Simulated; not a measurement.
**SiH2 (SMILES [H][Si][H]): levels of theory compared**

Aim: a comparison of 6 runs (UHF/3-21G, CAM-B3LYP/3-21G, wB97X/cc-pVDZ, MP2/3-21G, BCCD(T)/3-21G, CCSDTQ/3-21G) of SiH2. 

The results are computed with an electronic-structure code.

61 further runs of the same task are left out: 61 set aside as unsound or not needed.

**What is known from experiment.**

Silylene is a bent molecule with a singlet ground state, in which silicon keeps a lone pair of largely s character and binds the two hydrogens mainly through its p orbitals, so that the H–Si–H angle lies close to a right angle. Reference works give this angle as 92.5° [1] and, for the effective r₀ structure, 92.1° [4]; the Si–H bond length is given as 0.1516 nm [1].

The compiled rotational constants of the ground vibrational level are A₀ = 8.096 cm⁻¹, B₀ = 7.021 cm⁻¹ and C₀ = 3.700 cm⁻¹ [4]. Zero-point motion lowers them slightly, by roughly 2% or less, from the constants of the static equilibrium geometry.

The lone pair also governs the lowest singlet excitation, Ã ¹B₁ ← X̃¹A₁, which promotes one of its electrons into the empty out-of-plane p orbital. Laser-induced fluorescence in silane or disilane plasmas uses excitation at 580 nm [5]. This wavelength pumps a single vibronic band, and is neither an absorption maximum nor a vertical excitation energy.

For the energy of forming the molecule from the elements, a reference work gives an enthalpy of 273 ± 2 kJ/mol for the singlet at 298 K [3]. Older compiled values are lower: kinetic work is quoted at 243, 248, 254 ± 5 and 256 ± 5 kJ/mol [1], and another compilation gives 245.2 ± 15 kJ/mol at 298 K [2]. Later work supports a value near 273 kJ/mol, which is therefore the one to set beside a calculation. The comparison requires the singlet state, since the triplet lies well above it. As compiled figures, these values suit a general check of structure and energetics better than a fine test of method.

Sources

[1] a printed reference work, on structures and heats of formation of silylenes
[2] a printed reference work, on heats of formation of free radicals
[3] a printed reference work, on enthalpies of formation of free radicals
[4] a printed reference work, on rotational constants and geometry of small molecules
[5] a printed reference work, on laser-induced fluorescence detection of plasma species

The runs below aren't set against these values.

### Step 1. The system as given

SiH2 has 3 atoms, charge 0, and is taken as a singlet. SMILES: `[H][Si][H]`. The H3–Si1 distance was set to 2.228 Å, away from the relaxed value. At this shape a bond of the SMILES string is far longer than usual.

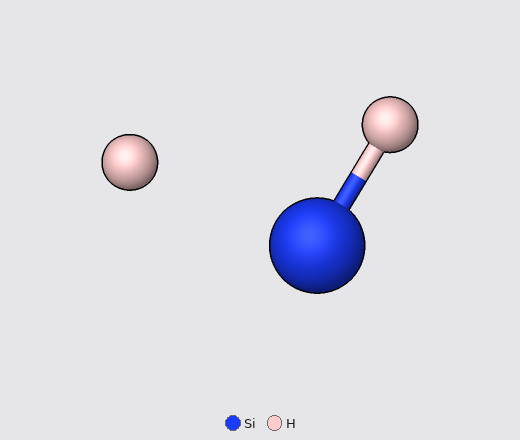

Viewed from a chosen angle; silicon blue, hydrogen pink.

### Step 2. The energy at UHF/3-21G (run 1)

Input file in.yaml:

```yaml
crystal:
  periodic: [false, false, false]
  atoms:
    - {symbol: Si, position_ang: [0.565533, -0.026324, -1.142676]}
    - {symbol: H, position_ang: [1.670543, -0.038174, -0.149566]}
    - {symbol: H, position_ang: [-1.115450, 0.028170, 0.318290]}
basis:
  gaussian:
    orbitals: 3-21G.json
magnetization:
  spin_polarized: true
hamiltonian:
  xc: hf
accuracy: high
```

The basis set 3-21G is read from a file made from the Basis Set Exchange's data (not shown).

On the command line:

```bash
$ dft run in.yaml --threads 1 --pin off --max-ram 2610MiB --events-out events.jsonl --progress --plain --runs-dir runs
```

Output:

```text
Warning: RAYON_NUM_THREADS=1 ignored (pool sized by the plan → 1); use --threads N
Functional definition: HF
  name "HF"
  exchange = exact_x
  correlation = 0
325 factors; integrals over basis functions are off by at most 2.9e-9 eV
mean field evaluation 1: about -7848.0850 eV, gradient 5.0e0 eV
mean field evaluation 2: about -7848.0845 eV, gradient 5.0e0 eV
mean field evaluation 4: about -7848.4278 eV, gradient 3.8e-1 eV
mean field evaluation 8: about -7848.4308 eV, gradient 6.4e-7 eV
mean field evaluation 16: about -7848.4502 eV, gradient 2.0e-1 eV
mean field evaluation 32: about -7848.4514 eV, gradient 8.7e-3 eV
mean field evaluation 64: about -7847.4805 eV, gradient 3.2e0 eV
mean field evaluation 96: about -7846.7409 eV, gradient 5.4e0 eV
mean field -7848.54463500 eV, -288.4286954016 hartree, gradient 4.3e-8 eV, S^2 0.466193; 5 other end points of the search recorded, 0 dependent functions left out
reference -7848.54463500 eV, -288.4286954016 hartree; 8, 8 occupied and 9, 9 virtual orbitals, 325 factors
Total energy: -7848.54463500 eV, -288.4286954016 hartree
```

It took 0.2 s on 1 thread of Arm Neoverse V1, shared host.

### Step 3. The energy at CAM-B3LYP/3-21G (run 2)

Input file job.yaml:

```yaml
crystal:
  periodic: [false, false, false]
  atoms:
    - {symbol: Si, position_ang: [0.565533, -0.026324, -1.142676]}
    - {symbol: H, position_ang: [1.670543, -0.038174, -0.149566]}
    - {symbol: H, position_ang: [-1.115450, 0.028170, 0.318290]}
basis:
  gaussian:
    orbitals: 3-21G.json
magnetization:
  spin_polarized: false
accuracy: high
hamiltonian:
  xc: {name: CAM-B3LYP}
```

The basis set 3-21G is read from a file made from the Basis Set Exchange's data (not shown).

On the command line:

```bash
$ dft run job.yaml --threads 1 --pin off --max-ram 2610MiB --events-out events.jsonl --progress --plain --runs-dir runs
```

Output:

```text
Warning: RAYON_NUM_THREADS=1 ignored (pool sized by the plan → 1); use --threads N
Functional definition: CAM-B3LYP
  name "CAM-B3LYP"
  parameter alpha = 0.19
  parameter beta = 0.46
  parameter omega = 0.33/bohr
  parameter ac = 0.81
  exchange = (1 - alpha - beta)*b88_x + beta*b88_x_sr(omega) + alpha*exact_x + beta*exact_x_lr(omega)
  correlation = (1 - ac)*vwn5_c + ac*lyp_c
325 factors; integrals over basis functions are off by at most 2.9e-9 eV
141 factors; integrals over basis functions are off by at most 2.2e-9 eV
mean field evaluation 1: about -7863.9828 eV, gradient 6.9e0 eV
mean field evaluation 2: about -7864.1557 eV, gradient 4.8e0 eV
mean field evaluation 4: about -7864.2877 eV, gradient 3.0e-1 eV
mean field evaluation 8: about -7864.2836 eV, gradient 1.8e-3 eV
mean field evaluation 16: about -7864.2836 eV, gradient 1.4e-7 eV
mean field -7864.28364742 eV, -289.0070934398 hartree, gradient 1.4e-8 eV, S^2 0.000000; 0 other end points of the search recorded, 0 dependent functions left out
reference -7864.28366083 eV, -289.0070939325 hartree; 8, 8 occupied and 9, 9 virtual orbitals, 325 factors
Total energy: -7864.28366083 eV, -289.0070939325 hartree
```

Wall time 0.69 s (1 thread of Arm Neoverse V1, shared host).

### Step 4. The energy at wB97X/cc-pVDZ (run 3)

in.yaml: that of step 2 with these lines changed.

```diff
@@ -8,7 +8,5 @@
   gaussian:
-    orbitals: 3-21G.json
-magnetization:
-  spin_polarized: true
+    orbitals: cc-pVDZ
 hamiltonian:
-  xc: hf
+  xc: {name: wB97X}
 accuracy: high
```

On the command line:

```bash
$ dft run in.yaml --threads 1 --pin off --max-ram 2610MiB --events-out events.jsonl --progress --plain --runs-dir runs
```

Output (excerpt; [...] marks lines left out):

```text
Warning: RAYON_NUM_THREADS=1 ignored (pool sized by the plan → 1); use --threads N
Functional definition: wB97X
  name "wB97X"
[...]
      + exact_x_lr(omega)
[...]
      + integral(e_c_pw_opposite_spin*poly(b97_u_opposite, 1, cos1, cos2, cos3, cos4))
542 factors; integrals over basis functions are off by at most 2.9e-9 eV
176 factors; integrals over basis functions are off by at most 1.4e-9 eV
[...]
mean field -7905.86102545 eV, -290.5350339002 hartree, gradient 2.7e-8 eV, S^2 0.000000; 0 other end points of the search recorded, 0 dependent functions left out
reference -7905.86102334 eV, -290.5350338227 hartree; 8, 8 occupied and 20, 20 virtual orbitals, 542 factors
Total energy: -7905.86102334 eV, -290.5350338227 hartree
```

Run time: 3.6 s. Hardware: 1 thread of Arm Neoverse V1, shared host; peak memory 0.17 GiB.

Runs 4 to 5 aren't shown in full; the table further down has their settings and results.

### Step 5. A single-point energy at CCSDTQ/3-21G (run 6)

job.yaml: that of step 3 with these lines changed.

```diff
@@ -11,4 +11,8 @@
   spin_polarized: false
+  initial_magnetization: 0
+correlation:
+  method: ccsdtq
+  frozen_orbitals: {H: 0, Si: 5}
 accuracy: high
-hamiltonian:
-  xc: {name: CAM-B3LYP}
+scf:
+  omitted_lower_state_checks: [cluster_reference, increment]
```

The basis set 3-21G is read from a file made from the Basis Set Exchange's data (not shown).

On the command line:

```bash
$ dft run job.yaml --threads 1 --pin off --max-ram 2610MiB --events-out events.jsonl --progress --plain --runs-dir runs
```

Output (excerpt; [...] marks lines left out):

```text
Warning: RAYON_NUM_THREADS=1 ignored (pool sized by the plan → 1); use --threads N
[... 2 set-up lines as earlier in the session ...]
[...]
325 factors; integrals over basis functions are off by at most 2.9e-9 eV
[...]
mean field -7848.43081813 eV, -288.4245127087 hartree, gradient 1.1e-8 eV, S^2 0.000000; 0 other end points of the search recorded, 0 dependent functions left out; unrestricted orbitals would lower it
5 core orbitals not correlated: weight in the atoms' cores, before any rotation towards them, 1.000 or more for the frozen orbitals, at most 0.000 for the correlated occupied ones
reference -7848.43081813 eV, -288.4245127087 hartree; 3, 3 occupied and 9, 9 virtual orbitals, 325 factors
second order -1.41549881 eV of doubles, -0.00000000 eV of singles
cycle   1  -1.85120038 eV  change   -4.4e-1 eV  update   8.1e-2
[...]
cycle  22  -2.23633657 eV  change  -3.6e-10 eV  update  4.3e-10
Total energy: -7850.66715469 eV, -288.5066965616 hartree
Checks for a lower state left out: cluster_reference, increment
```

It took 1.1 s on 1 thread of Arm Neoverse V1, shared host.

### Step 6. The series

| run | level | frozen core orbitals | energy (Eh) | wall time |
| --- | --- | --- | --- | --- |
| 1 | UHF/3-21G | – | -288.428695 | 0.2 s |
| 2 | CAM-B3LYP/3-21G | – | -289.007094 | 0.69 s |
| 3 | wB97X/cc-pVDZ | – | -290.535034 | 3.6 s |
| 4 | MP2/3-21G | 5 | -288.476531 | 0.12 s |
| 5 | BCCD(T)/3-21G | 5 | -288.506309 | 0.2 s |
| 6 | CCSDTQ/3-21G | 5 | -288.506697 | 1.1 s |

### Step 7. Results

| quantity | value |
| --- | --- |
| run 6: total energy | -288.50670 Eh |
| run 6: correlation energy (5 core orbitals frozen) | -82.2 mEh |
| run 6: T1 diagnostic | 0.021 |

What this shows: Below the UHF energy at the same shape and in the same basis (3-21G): MP2 -47.8 mEh; BCCD(T) -77.6 mEh; CCSDTQ -78.0 mEh. Some of these start from another determinant than that one, so these aren't their correlation energies. Totals of different functionals can't be ranked against each other. In runs 4, 5, 6 the log says that unrestricted orbitals would lower the reference, so the values rest on an unstable closed-shell determinant (other closed-shell runs at this shape may share the fault). Spin contamination of the reference: run 1 ⟨S²⟩ = 0.47. All runs together took 5.9 s, the longest 3.6 s.
